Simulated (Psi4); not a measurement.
# doublet [BCl3]+ at 5 levels

Wanted: a comparison of 5 runs (UHF/STO-3G, UHF/3-21G, UB3LYP/6-31G*, UHSE06/6-311+G**, UPBE0/6-311+G**) of doublet [BCl3]+. 

The results are computed with Psi4 1.11.

1 further run of the same task is left out (it didn't finish).

**What is known from experiment.**

Boron trichloride is a planar, trigonal molecule (D₃h) in which three equal B–Cl σ bonds are supplemented by π donation from chlorine into the otherwise empty boron p orbital.

The bond length from gas electron diffraction is 1.742 Å [6]. An older compiled value, 1.72 ± 0.01 Å [5], is short against the modern distance of about 1.74 Å, and the diffraction value is to be preferred. Being averaged over vibration, the latter exceeds the equilibrium distance by some thousandths of an ångström, which matters at the precision quoted.

The π system and the chlorine lone pairs appear in compiled ultraviolet photoelectron data for the gas. The first ionisation, from the in-plane lone-pair orbital 1a₂′, has an adiabatic energy of 11.64 ± 0.02 eV and a vertical energy of 11.73 ± 0.01 eV [4]. For the band assigned to 1e″, the out-of-plane lone pairs, the corresponding energies are 12.19 ± 0.04 and 12.39 ± 0.02 eV [4]; this assignment is disputed, and another study gives the band to the in-plane orbital 3e′. The π-bonding orbital 1a₂″ follows at 14.22 ± 0.02 eV adiabatic and 14.42 ± 0.01 eV vertical [4]. The vertical energies are the ones to set beside a calculation that keeps the cation at the neutral geometry; the adiabatic ones call for a relaxed cation.

The strength of the bonds is reflected in the enthalpy of formation of the gas from the elements, compiled as −96.5 kcal/mol at 298 K [1, 2]. The value of −403.76 kJ/mol in another reference work [3] is the same figure in other units, so the three entries are best counted as one.

Sources

[1] a printed reference work, on thermochemical data for barium, beryllium, bismuth, boron compounds
[2] a printed reference work, on standard thermodynamic properties of inorganic and organic compounds
[3] a printed reference work, on standard thermodynamic data of inorganic and organic substances
[4] a printed reference work, on ultraviolet photoelectron ionization energies of small molecules
[5] a printed reference work, on bond lengths and angles of inorganic molecules
[6] a printed reference work, on gas-phase structures of small inorganic molecules

This is context; the session makes no direct comparison.

## Step 1: Starting point

The species is [BCl3]+ (4 atoms), meant as a doublet with charge +1. As SMILES of the parent species, `ClB(Cl)Cl`. Geometry: relaxed at PBE0-D4/def2-TZVP. That shape belongs to the parent species and isn't relaxed for this state.

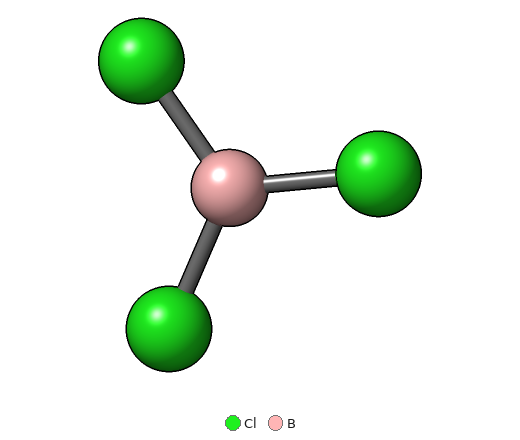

The structure, seen from a chosen angle (chlorine green, boron pink).

## Step 2: The energy at UHF/STO-3G (run 1)

Contents of run.py:

```python
import psi4

psi4.set_memory('2200 MB')
psi4.set_num_threads(1)
psi4.core.set_output_file('bcl3.out', False)

mol = psi4.geometry("""
1 2
Cl
B 1 1.737073
Cl 2 1.737081 1 119.99953
Cl 2 1.737051 1 119.99901 3 179.99938
symmetry c1
""")

psi4.set_options({
    'reference': 'uhf',
    'puream': True,
    'e_convergence': 1e-09,
    'd_convergence': 1e-08,
    'scf_type': 'pk',
    'maxiter': 100,
})

e, wfn = psi4.energy('scf/STO-3G', return_wfn=True)
psi4.oeprop(wfn, 'LOWDIN_CHARGES', 'WIBERG_LOWDIN_INDICES', 'MAYER_INDICES')
print('E =', round(e, 9))
```

Run with:

```console
python run.py
```

bcl3.out:

```text
[...]
  Running in c1 symmetry.
[...]
  Nuclear repulsion =  230.173186418441304
[...]
  Multiplicity = 2
[...]
  Nalpha       = 28
  Nbeta        = 27
[...]
    Number of basis functions: 32
[...]
   @UHF iter   1: -1387.65082490270561   -4.89601e-01   1.29218e-02 DIIS/ADIIS
[...]
   @UHF iter  12: -1387.80156405418325    4.32010e-12   4.24492e-09 DIIS
[...]
   @S^2 Observed:                7.538402299E-01
[...]
    Orbital Energies [Eh]
    ---------------------
    Alpha Occupied:
       1A   -104.127896     2A   -104.127875     3A   -104.127866
       4A    -10.792263     5A    -10.792223     6A    -10.792209
       7A     -8.237440     8A     -8.237209     9A     -8.237193
      10A     -8.234299    11A     -8.234166    12A     -8.234150
      13A     -8.229092    14A     -8.228934    15A     -8.228919
      16A     -7.928692    17A     -1.433285    18A     -1.360142
      19A     -1.360128    20A     -0.928092    21A     -0.859042
      22A     -0.859041    23A     -0.806256    24A     -0.745157
      25A     -0.745156    26A     -0.738808    27A     -0.729022
      28A     -0.729010
    Alpha Virtual:
[...]
  @UHF Final Energy: -1387.80156405418325
   => Energetics <=
    Nuclear Repulsion Energy =            230.1731864184413041
    One-Electron Energy =               -2361.0512959279558345
    Two-Electron Energy =                 743.0765454553313702
    Total Energy =                      -1387.8015640541832454
  UHF NO Occupations:
  HONO-2 :   26  A 1.9991920
  HONO-1 :   27  A 1.9991915
[...]
 Multipole Moments:
 ------------------------------------------------------------------------------------
     Multipole            Electronic (a.u.)      Nuclear  (a.u.)        Total (a.u.)
 ------------------------------------------------------------------------------------
 L = 1.  Multiply by 2.5417464519 to convert [e a0] to [Debye]
 Dipole X            :         -0.0000113            0.0000033           -0.0000081
 Dipole Y            :          0.0000913           -0.0000036            0.0000877
 Dipole Z            :          0.0001289           -0.0000091            0.0001198
 Magnitude           :                                                    0.0001486
[...]
```

On the terminal:

```text
E = -1387.801564054
```

Run time: 2.1 s. Hardware: 1 thread of Intel Xeon Platinum 8259CL at 2.50GHz (Skylake/Cascade Lake), shared host; peak memory 0.18 GiB.

## Step 3: The energy at UHF/3-21G (run 2)

Contents of bcl3.inp:

```
memory 2.2 GB

molecule m {
  1 2
  Cl
  B 1 r2
  Cl 2 r3 1 a3
  Cl 2 r4 1 a4 3 d4

  r2 = 1.737073
  r3 = 1.737081
  a3 = 119.99953
  r4 = 1.737051
  a4 = 119.99901
  d4 = 179.99938
  symmetry c1
}

set {
  basis         3-21G
  reference     uhf
  puream        true
  e_convergence 1e-09
  d_convergence 1e-08
  scf_type      pk
  maxiter       100
}

e, wfn = energy("scf", return_wfn=True)
```

Run with:

```console
psi4 bcl3.inp bcl3.out -n 1
```

bcl3.out:

```text
[...]
  Running in c1 symmetry.
[...]
  Nuclear repulsion =  230.173186418441304
[...]
  Multiplicity = 2
[...]
  Nalpha       = 28
  Nbeta        = 27
[...]
    Number of basis functions: 48
[...]
   @UHF iter   1: -1396.00618339031257    5.32883e-01   6.25449e-03 ADIIS/DIIS
[...]
   @UHF iter  14: -1396.07687776247144   -3.41061e-12   3.70223e-09 DIIS
[...]
   @S^2 Observed:                7.678715482E-01
[...]
    Orbital Energies [Eh]
    ---------------------
    Alpha Occupied:
       1A   -104.424912     2A   -104.424904     3A   -104.424494
       4A    -10.819868     5A    -10.819859     6A    -10.818527
       7A     -8.287019     8A     -8.286834     9A     -8.286824
      10A     -8.279791    11A     -8.279783    12A     -8.279636
      13A     -8.276053    14A     -8.276019    15A     -8.276011
      16A     -8.015158    17A     -1.483928    18A     -1.420591
      19A     -1.420580    20A     -0.962951    21A     -0.886564
      22A     -0.886562    23A     -0.825965    24A     -0.772979
      25A     -0.772978    26A     -0.755251    27A     -0.749395
      28A     -0.749387
    Alpha Virtual:
[...]
  @UHF Final Energy: -1396.07687776247144
   => Energetics <=
    Nuclear Repulsion Energy =            230.1731864184413041
    One-Electron Energy =               -2373.9172537683643895
    Two-Electron Energy =                 747.6671895874517304
    Total Energy =                      -1396.0768777624714403
  UHF NO Occupations:
  HONO-2 :   26  A 1.9958675
  HONO-1 :   27  A 1.9958666
[...]
 Multipole Moments:
 ------------------------------------------------------------------------------------
     Multipole            Electronic (a.u.)      Nuclear  (a.u.)        Total (a.u.)
 ------------------------------------------------------------------------------------
 L = 1.  Multiply by 2.5417464519 to convert [e a0] to [Debye]
 Dipole X            :         -0.0000081            0.0000033           -0.0000049
 Dipole Y            :          0.0000713           -0.0000036            0.0000677
 Dipole Z            :          0.0001173           -0.0000091            0.0001082
 Magnitude           :                                                    0.0001277
[...]
```

Run time: 2.4 s. Hardware: 1 thread of Intel Xeon Platinum 8259CL at 2.50GHz (Skylake/Cascade Lake), shared host; peak memory 0.19 GiB.

Runs 3 to 4 aren't shown in full; the table further down has their settings and results.

## Step 4: A single-point energy at UPBE0/6-311+G(d,p) (run 5)

Contents of calc.dat:

```
memory 2200 mb

molecule {
  1 2
  Cl    -0.48739816     0.97593016     3.09601390
  B      0.00000000     0.00000000    -0.00001890
  Cl     1.78014091    -2.68919366    -0.61227126
  Cl    -1.29276164     1.71324460    -2.48370484
  units bohr
  symmetry c1
}

set {
  basis 6-311+G**
  reference uks
  puream true
  e_convergence 1e-09
  d_convergence 1e-08
  scf_type pk
  dft_radial_points 99
  dft_spherical_points 590
  maxiter 100
}

E, wfn = energy('pbe0', return_wfn=True)
```

Run with:

```console
psi4 calc.dat calc.out -n 1
```

calc.out:

```text
[...]
  Running in c1 symmetry.
[...]
  Nuclear repulsion =  230.173161837595160
[...]
  Multiplicity = 2
[...]
  Nalpha       = 28
  Nbeta        = 27
[...]
    Number of basis functions: 112
[...]
   @UKS iter   1: -1404.68684232282885    3.74898e-01   2.19201e-03 ADIIS/DIIS
[...]
   @UKS iter  11: -1404.70650680000563   -3.86535e-12   1.79877e-09 DIIS
[...]
   @S^2 Observed:                7.541260254E-01
[...]
    Orbital Energies [Eh]
    ---------------------
    Alpha Occupied:
       1A   -102.020352     2A   -102.020348     3A   -102.020347
       4A     -9.828733     5A     -9.828730     6A     -9.828696
       7A     -7.563017     8A     -7.563013     9A     -7.563012
      10A     -7.561214    11A     -7.561210    12A     -7.561209
      13A     -7.555309    14A     -7.555305    15A     -7.555305
      16A     -7.170616    17A     -1.177898    18A     -1.128688
      19A     -1.128687    20A     -0.792220    21A     -0.721603
      22A     -0.721602    23A     -0.664911    24A     -0.625831
      25A     -0.625827    26A     -0.601997    27A     -0.601995
      28A     -0.598832
    Alpha Virtual:
[...]
  @UKS Final Energy: -1404.70650680000563
   => Energetics <=
    Nuclear Repulsion Energy =            230.1731618375951598
    One-Electron Energy =               -2383.3259579993600710
    Two-Electron Energy =                 814.8812138604156416
    DFT Exchange-Correlation Energy =     -66.4349244986566134
    Empirical Dispersion Energy =           0.0000000000000000
    VV10 Nonlocal Energy =                  0.0000000000000000
    Total Energy =                      -1404.7065068000056272
[...]
 Multipole Moments:
 ------------------------------------------------------------------------------------
     Multipole            Electronic (a.u.)      Nuclear  (a.u.)        Total (a.u.)
 ------------------------------------------------------------------------------------
 L = 1.  Multiply by 2.5417464519 to convert [e a0] to [Debye]
 Dipole X            :         -0.0000025           -0.0000020           -0.0000045
 Dipole Y            :          0.0000150           -0.0000020            0.0000130
 Dipole Z            :          0.0000168            0.0000100            0.0000269
 Magnitude           :                                                    0.0000302
[...]
```

It took 22 s on 1 thread of Intel Xeon Platinum 8259CL at 2.50GHz (Skylake/Cascade Lake), shared host; peak memory 0.77 GiB.

## Step 5: Overview of the runs

| run | level | Cartesian functions | integration grid | energy (Eh) | HOMO energy (eV) | LUMO energy (eV) | ⟨S²⟩ | wall time |
| --- | --- | --- | --- | --- | --- | --- | --- | --- |
| 1 | UHF/STO-3G | no | – | -1387.801564 | -17.16 | -11.54 | 0.754 | 2.1 s |
| 2 | UHF/3-21G | no | – | -1396.076878 | -17.99 | -11.82 | 0.768 | 2.4 s |
| 3 | UB3LYP/6-31G* (Cartesian functions) | yes | 99 radial × 590 angular | -1405.149796 | -15.68 | -13.70 | 0.753 | 13 s |
| 4 | UHSE06/6-311+G** | no | 99 radial × 590 angular | -1404.765057 | -15.48 | -13.96 | 0.754 | 66 s |
| 5 | UPBE0/6-311+G** | no | 99 radial × 590 angular | -1404.706507 | -15.87 | -13.61 | 0.754 | 22 s |

## Step 6: What came out

| quantity | value |
| --- | --- |
| run 5: total energy | -1404.70651 Eh |
| run 5: HOMO energy (highest over α and β) | -15.87 eV |
| run 5: LUMO energy (lowest over α and β) | -13.61 eV |
| run 5: ⟨S²⟩ | 0.754 |

Totals of different functionals can't be ranked against each other. In run 1 the basis is minimal, so the values are rough. All runs together took 1.8 min, the longest 66 s.
